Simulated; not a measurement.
# PbSe: a single point and what it writes

The system is PbSe, a database entry, slightly rescaled. Wanted, at the geometry given: whether it is a metal or has a gap, how the charge is shared and how far the cell is from equilibrium.

Computed, not measured: unnamed code, DFT, PBE, no spin polarisation, plane waves, PAW.

**Measured values to compare with.**

From a printed reference work, monograph, for a bulk crystal of PbSe at 4.2 K: band gap 0.15 eV (direct).

How close the calculation comes is told below.

## (1) The cell

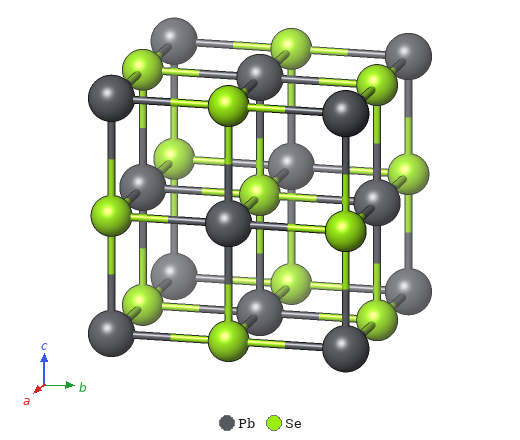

The cell, seen slightly off an axis (lead dark grey, selenium green). The cell drawn here is the conventional one.

The structure is cubic, space group Fm-3m (No. 225). Conventional cell: a = 6.154 Å, b = 6.154 Å, c = 6.154 Å, α = 90.00°, β = 90.00°, γ = 90.00°. Pb (site symmetry m-3m) has 6 Se at 3.08 Å as nearest neighbours. Se (site symmetry m-3m) is surrounded by 6 Pb at 3.08 Å.

In its conventional cell, by symmetry (the run takes the cell typed in the input):

```cif
data_structure
_symmetry_space_group_name_H-M 'Fm-3m'
_symmetry_Int_Tables_number 225
_cell_length_a 6.1537
_cell_length_b 6.1537
_cell_length_c 6.1537
_cell_angle_alpha 90.000
_cell_angle_beta 90.000
_cell_angle_gamma 90.000
_cell_volume 233.03
loop_
_atom_site_label
_atom_site_type_symbol
_atom_site_symmetry_multiplicity
_atom_site_Wyckoff_symbol
_atom_site_fract_x
_atom_site_fract_y
_atom_site_fract_z
_atom_site_occupancy
Pb1 Pb 4 a 0.00000 0.00000 0.00000 1
Se1 Se 4 b 0.50000 0.00000 0.00000 1
```

Its first density is an earlier solution for the same cell, read from a checkpoint.

## (2) The run

Contents of input.yaml:

```yaml
crystal:
  lattice:
    - [0.0, 3.076864, 3.076864]
    - [3.076864, 0.0, 3.076864]
    - [3.076864, 3.076864, 0.0]
  atoms:
    - { symbol: Pb, position: [0.0, 0.0, 0.0] }
    - { symbol: Se, position: [0.5, 0.5, 0.5] }
  symmetry: { tolerance: 0.0003 }
kpoints:
  mp_grid: { grid: [7, 7, 7], shift: [0, 0, 0] }
  band_path:
    path:
      - [0.0, 0.0, 0.0]
      - [0.5, 0.0, 0.5]
      - [0.625, 0.25, 0.625]
      - [0.375, 0.375, 0.75]
      - [0.0, 0.0, 0.0]
      - [0.5, 0.5, 0.5]
      - [0.5, 0.25, 0.75]
      - [0.5, 0.0, 0.5]
    npoints: 8
magnetization:
  spin_polarized: false
scf:
  occupations: { method: fermi_dirac, width: 0.0315 }
  lower_state_search: "off"
  max_iter: 200
hamiltonian:
  pseudopotentials: { kind: paw }
  xc: pbe
basis:
  ecutwfc: 420
  fft_grid_basis: typed
output:
  forces: true
  stress: true
  eigenvalues: true
  bader: true
  populations: true
  elf: true
  write_potential: true
  volumetric_format: npy
  dos:
    e_range: [-12, 8]
    de: 0.05
    projected: { site_lists: { Pb: [Pb], Se: [Se] } }
checkpoint:
  read: saved_state
```

What it wrote:

```text
Warning: checkpoint.read: basis.xc_grid differs: saved 1, current 2 (points along each axis for each point of the dense box; where the key is left out runs that use forces, runs that use the stress, dielectric runs by a finite field, finite-displacement phonons, runs of phonons.displacement_patterns under a GGA or a meta-GGA, phonons by method: dfpt, dielectric runs by the response, runs on support functions, runs on PAW files under a meta-GGA or a hybrid on one, runs at kind: all_electron or under a hybrid on a GGA, runs under a text's formulas of a gradient, and runs on PAW files that evaluate rPW86 or Becke's exchange or LYP's correlation can take a finer level, which can go by the root key accuracy; a number is taken as typed: the saved number, typed, holds this deck to the state's level, where the deck is accepted there); the SCF iterates at this deck's level from the saved density; a trajectory continued from that state goes on on another energy surface; basis.xc_grid: 1, typed and accepted, keeps it on the saved one
Warning: RAYON_NUM_THREADS=1 ignored (pool sized by the plan → 1); use --threads N
Engine: dft, x86_64-unknown-linux-gnu
Pseudopotentials: kind: paw
Pseudopotential: Pb, paw, valence charge 14, recommended cutoff 420 eV (normal), Pb.paw
Pseudopotential: Se, paw, valence charge 16, recommended cutoff 420 eV (normal), Se.paw
Functional definition: PBE
  parameter kappa = 0.804
  parameter beta = 0.06672455060314922
  exchange = pbe_x(kappa = kappa, mu = beta*pi^2/3)
  correlation = pbe_c(beta = beta)
Crystal: 2 atoms, lattice volume = 58.258 Å³
Basis set: ecut = 420 eV, 1139 PW (Γ), exchange–correlation on 60×60×60 points (8 copies of the dense FFT grid, shifted against one another)
Bands: 19, of which v1, the nominal top of the filled ones, is band 15 counted from 1 (14 counted from 0)
Symmetry: 48 space group operations
Space group: Fm-3m (ITA 225), of the structure as read, at distance tolerance 1.2e-3 Å
k-points: 20 of 343
Non-local potential: Pb, projectors of the file, l = 0: 2, l = 1: 2, l = 2: 2, l = 3: 2
Non-local potential: Se, projectors of the file, l = 0: 2, l = 1: 2, l = 2: 3, l = 3: 1
PAW form: soft (Blöchl's): semilocal exchange-correlation on the pseudo side does not see the compensation charge
PAW one-centre angular grid: Pb, 590 points (default); XC on 64 Gauss nodes
PAW one-centre angular grid: Se, 590 points (default); XC on 64 Gauss nodes
Initial density: read from a saved state, or passed on in memory by an earlier SCF of this step, an earlier step, the calling program or the single point that the run made first
Initial wavefunctions: pseudopotential atomic-orbital guess
Functional: x = pbe(κ = 0.804, μ = 0.2195149727645171), c = pbe(β = 0.06672455060314922)
iter 1 solved again at ethr=1.39e-6 eV; its pass at ethr=3.10e-3 eV (dr2=4.18e-4 eV) is discarded
SCF iter   1: F=—  HF=-17376.615655 eV  |F-HF|=—  |Δ(HF+E_count)|=         —  Δρ=5.73e-4  dr2=2.87e-4  ethr=1.39e-6  ⟨swp⟩=2.1  Hψ=2633  notcnv=0
preconditioner: auto → none  [insulator: Δε(μ)=0.878 eV  Ē_g=15.273 eV  σ=0.032 eV  W_gap=1.00  n_scr=14 (ndim 8)  ℏωp=21.8 eV  f_vac=0.018  D(μ)=0.00/eV (n_scr^D=0)  ε∞_Penn≈3.0]
SCF iter   2: F=—  HF=-17376.615812 eV  |F-HF|=—  |Δ(HF+E_count)|=   1.57e-4  Δρ=2.59e-4  dr2=3.41e-5  ethr=9.56e-7  ⟨swp⟩=2.0  Hψ=580  notcnv=0
SCF iter   3: F=—  HF=-17376.615909 eV  |F-HF|=—  |Δ(HF+E_count)|=   9.73e-5  Δρ=1.10e-4  dr2=8.12e-6  ethr=1.14e-7  ⟨swp⟩=2.2  Hψ=662  notcnv=0
SCF iter   4: F=—  HF=-17376.615929 eV  |F-HF|=—  |Δ(HF+E_count)|=   1.95e-5  Δρ=4.96e-5  dr2=2.43e-6  ethr=2.71e-8  ⟨swp⟩=2.5  Hψ=672  notcnv=0
SCF iter   5: F=-17376.615929 eV  HF=-17376.615929 eV  |F-HF|=5.81e-8  |Δ(HF+E_count)|=   9.21e-8  Δρ=6.11e-6  dr2=1.88e-8  ethr=3.33e-10  ⟨swp⟩=6.9  Hψ=2560  notcnv=0
SCF 1 converged in 5 iterations: F = -17376.615929 eV  dr2 = 1.88e-8
NSCF: frozen V_eff on 57 k-points
SCF converged after 5 iterations
Free energy (F): -17376.615929 eV
Harris-Foulkes:  -17376.615929 eV  (|F-HF|=5.81e-8)
Internal energy: -17376.615929 eV  (E = F + TS)
E sigma→0 (E₀):  -17376.615929 eV
Entropy (-TS):   -0.000000 eV (-0.000 meV/atom)
Fermi energy:    8.968419 eV
--- Per-component energies (eV) ---
  E_band       = -431.214610
  E_kinetic    = 405.779398
  E_local      = -3552.837935  (includes V_loc(G=0)·N_el)
  E_nonlocal   = -245.927202
  E_hartree    = 1652.515773
  E_xc         = -325.621664
  E_vxc        = -231.262409  (∫ρ·V_xc dr)
  E_paw        = -12314.687064  (= ΣΔE_a)
  E_vpaw       = -111.999135  (= ΣTr[D̂ρ^β])
  E_aug_tail   = -0.000623  (compensation charges beyond the density's cutoff)
  E_ewald      = -2995.836612
  E_smearing   = -0.000000  (= −TS)
  E_closure    = -0.000000  (closes the sum)
  Σ components = -17376.615929   (vs F -17376.615929, Δ=0.00e0)
--- Forces (eV/Å), atoms counted from 1 ---
  atom   1  Pb    -0.00000000     0.00000000     0.00000000
  atom   2  Se    -0.00000000    -0.00000000     0.00000000
  max |Σ_I F_I| component: 1.61e-30 eV/Å
--- Stress (GPa, compression-positive) ---
        1.508840       0.000000      -0.000000
        0.000000       1.508840      -0.000000
        0.000000      -0.000000       1.508840
  P = ⅓ Tr σ = 1.5088 GPa (15.088 kbar)
--- Band table (eV; the first three rows and the last of 20) ---
  k-point 0: bands = ["-38.3895", "-38.3895", "-38.3872", "-38.3872", "-38.3872", "-8.0464", "-8.0464", "-8.0464", "-8.0418", "-8.0418", "-4.6929", "2.4505", "6.9614", "6.9614", "6.9614", "13.4488", "13.4488", "13.4488", "15.3280"]
  k-point 1: bands = ["-38.3895", "-38.3895", "-38.3872", "-38.3872", "-38.3872", "-8.0473", "-8.0473", "-8.0457", "-8.0394", "-8.0394", "-4.5439", "1.9757", "7.0135", "7.0135", "7.2892", "12.1898", "12.6395", "12.6395", "15.1278"]
  k-point 2: bands = ["-38.3894", "-38.3894", "-38.3872", "-38.3872", "-38.3872", "-8.0567", "-8.0567", "-8.0443", "-8.0267", "-8.0267", "-4.1507", "0.9924", "7.1620", "7.1620", "7.9086", "10.5720", "11.4107", "11.4107", "15.5219"]
  k-point 19: bands = ["-38.3895", "-38.3894", "-38.3872", "-38.3872", "-38.3871", "-8.1220", "-8.0439", "-8.0384", "-8.0281", "-8.0069", "-3.3222", "0.7482", "4.5436", "5.1927", "7.7428", "10.8660", "13.2837", "13.8742", "15.7354"]
--- Löwdin populations: 2 sites ---
  site symbol       q [e]
     0     Pb     13.5547
     1     Se     16.3924
  spilling = 0.001765 (of n_electrons = 30.000000)
--- Bader charges: 2 sites ---
  site symbol  charge [e]  shift [e]
     0     Pb      0.8769     0.0000
     1     Se     -0.8769     0.0000
  estimated error of the sums over rays = 2.5e-4 e
```

It took 6.9 s on 1 thread of an x86-64 CPU, shared host; peak memory 0.4 GiB.

## (3) Forces on the atoms, stress on the cell

All forces vanish by the symmetry of the sites.

Principal stresses (compression positive): 1.51, 1.51, 1.51 GPa; their mean, the pressure, is 1.51 GPa.

## (4) Bands along the path

Levels near the valence-band top on the mesh at the path's corners (eV):

| point | band 13 | band 14 | band 15 | band 16 | band 17 | band 18 |
| --- | --- | --- | --- | --- | --- | --- |
| Γ | -1.57 | -1.57 | -1.57 | 4.92 | 4.92 | 4.92 |
| X | -4.61 | -2.90 | -2.90 | 4.01 | 5.79 | 5.79 |
| U | -4.21 | -2.40 | -2.09 | 3.63 | 4.23 | 5.64 |
| K | -4.21 | -2.40 | -2.09 | 3.63 | 4.23 | 5.64 |
| Γ | -1.57 | -1.57 | -1.57 | 4.92 | 4.92 | 4.92 |
| L | -1.17 | -1.17 | 0.23 | 0.57 | 1.98 | 1.98 |
| W | -3.87 | -3.87 | -0.52 | 2.15 | 5.18 | 5.18 |
| X | -4.61 | -2.90 | -2.90 | 4.01 | 5.79 | 5.79 |

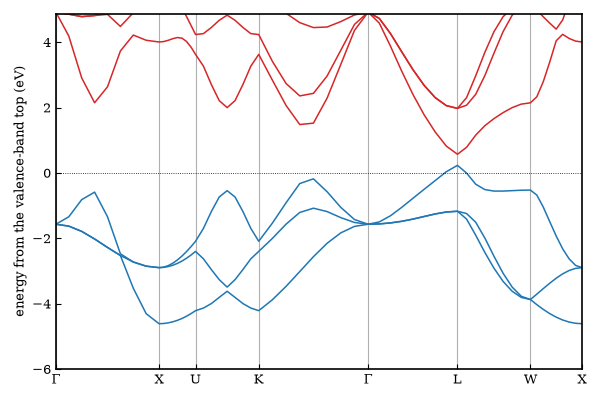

Bands along the path (those far from the Fermi level are not drawn); filled bands blue, empty bands red.

## (5) Total and projected density of states

Counts of states in windows (eV from the Fermi level; tetrahedra), total and projected:

| from | to | total | Pb s | Pb p | Se p |
| --- | --- | --- | --- | --- | --- |
| -5.0 | -4.5 | 0.10 | 0.00 | 0.04 | 0.05 |
| -4.5 | -4.0 | 0.38 | 0.01 | 0.15 | 0.22 |
| -4.0 | -3.5 | 0.51 | 0.01 | 0.18 | 0.32 |
| -3.5 | -3.0 | 0.84 | 0.01 | 0.25 | 0.56 |
| -3.0 | -2.5 | 1.02 | 0.02 | 0.25 | 0.72 |
| -2.5 | -2.0 | 1.07 | 0.03 | 0.20 | 0.82 |
| -2.0 | -1.5 | 0.85 | 0.05 | 0.11 | 0.67 |
| -1.5 | -1.0 | 0.95 | 0.13 | 0.13 | 0.66 |
| -1.0 | -0.5 | 0.28 | 0.05 | 0.03 | 0.19 |
| -0.5 | 0.0 | 0.00 | 0.00 | 0.00 | 0.00 |
| 0.0 | 0.5 | 0.00 | 0.00 | 0.00 | 0.00 |
| 0.5 | 1.0 | 0.08 | 0.00 | 0.05 | 0.01 |
| 1.0 | 1.5 | 0.44 | 0.01 | 0.30 | 0.06 |
| 1.5 | 2.0 | 0.68 | 0.01 | 0.51 | 0.08 |
| 2.0 | 2.5 | 0.68 | 0.01 | 0.54 | 0.09 |

On the mesh the valence top lies at -0.44 eV and the conduction bottom at 0.44 eV on this scale.

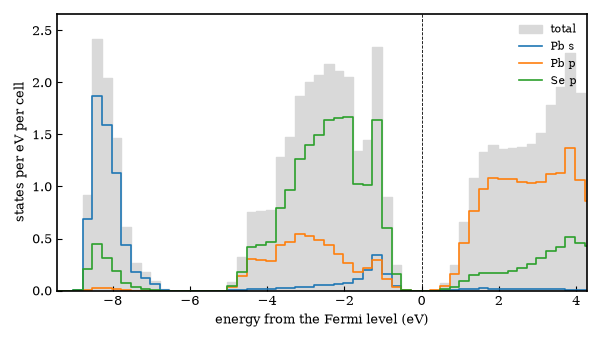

Total and projected density of states, in bins of 0.25 eV.

## (6) Charges

Gathered by element (positive charge: electrons given up): Löwdin charges also hold the electrons that the projection spills.

| element | atoms | Bader charge (e) | Bader volume (Å³) | Löwdin charge (e) |
| --- | --- | --- | --- | --- |
| Pb | 1 | +0.88 | 26.3 | +0.45 |
| Se | 1 | -0.88 | 32.0 | -0.39 |

## (7) Real-space fields

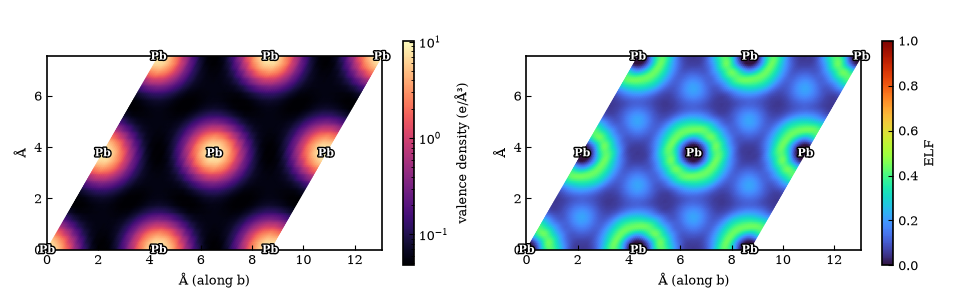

Valence density (left, log scale) and ELF (right) in the plane spanned by b and c at height 0.000 along a (axes of the input's cell); atoms within 0.2 Å are lettered, 2×2 cells. Inside the augmentation spheres the fields are the smooth ones.

Scans along the contacts give these minima of the density:

| contact | length (Å) | minimum at (fraction) | density (e/Å³) | ELF |
| --- | --- | --- | --- | --- |
| Pb1–Se2 | 3.077 | 0.50 | 0.208 | 0.28 |

## (8) What came out

| quantity | value |
| --- | --- |
| largest force | 0.000 eV/Å |
| pressure | 1.5 GPa |
| formation energy (elements from separate runs) | -0.56 eV/atom |
| gap (mesh and path) | 0.34 eV, direct |
| Bader charges | Pb +0.88, Se -0.88 e |

It is gapped: 0.34 eV, direct at the points sampled; within 0.7 eV of the edges the states project mainly on Se p (67 %), Pb s (18 %) and Pb p (12 %) below and Pb p (67 %) and Se p (15 %) above. Spin-orbit coupling is left out, and with elements this heavy it can move the gap by tenths of an eV. Set against separate runs on the elements (Pb fcc, Se trigonal (grey) selenium), it forms at -0.56 eV per atom, which says nothing yet of rival compounds. At 1.5 GPa the cell is compressed and would expand. Pb loses most charge (+0.88 e on average) and Se gains most (-0.88 e).

Against the measured gap of PbSe, 0.15 eV (direct; 4.2 K; a printed reference work, monograph), the calculated 0.34 eV is off by +126.0 %. 2 values of this kind are on record (0.15 to 0.28 eV); this one was drawn at random. The calculation is for zero temperature, without spin-orbit coupling, at a pressure of 1.5 GPa, and reads a Kohn-Sham gap on the points sampled.

Caveats: the mesh misses a band edge that the path finds.
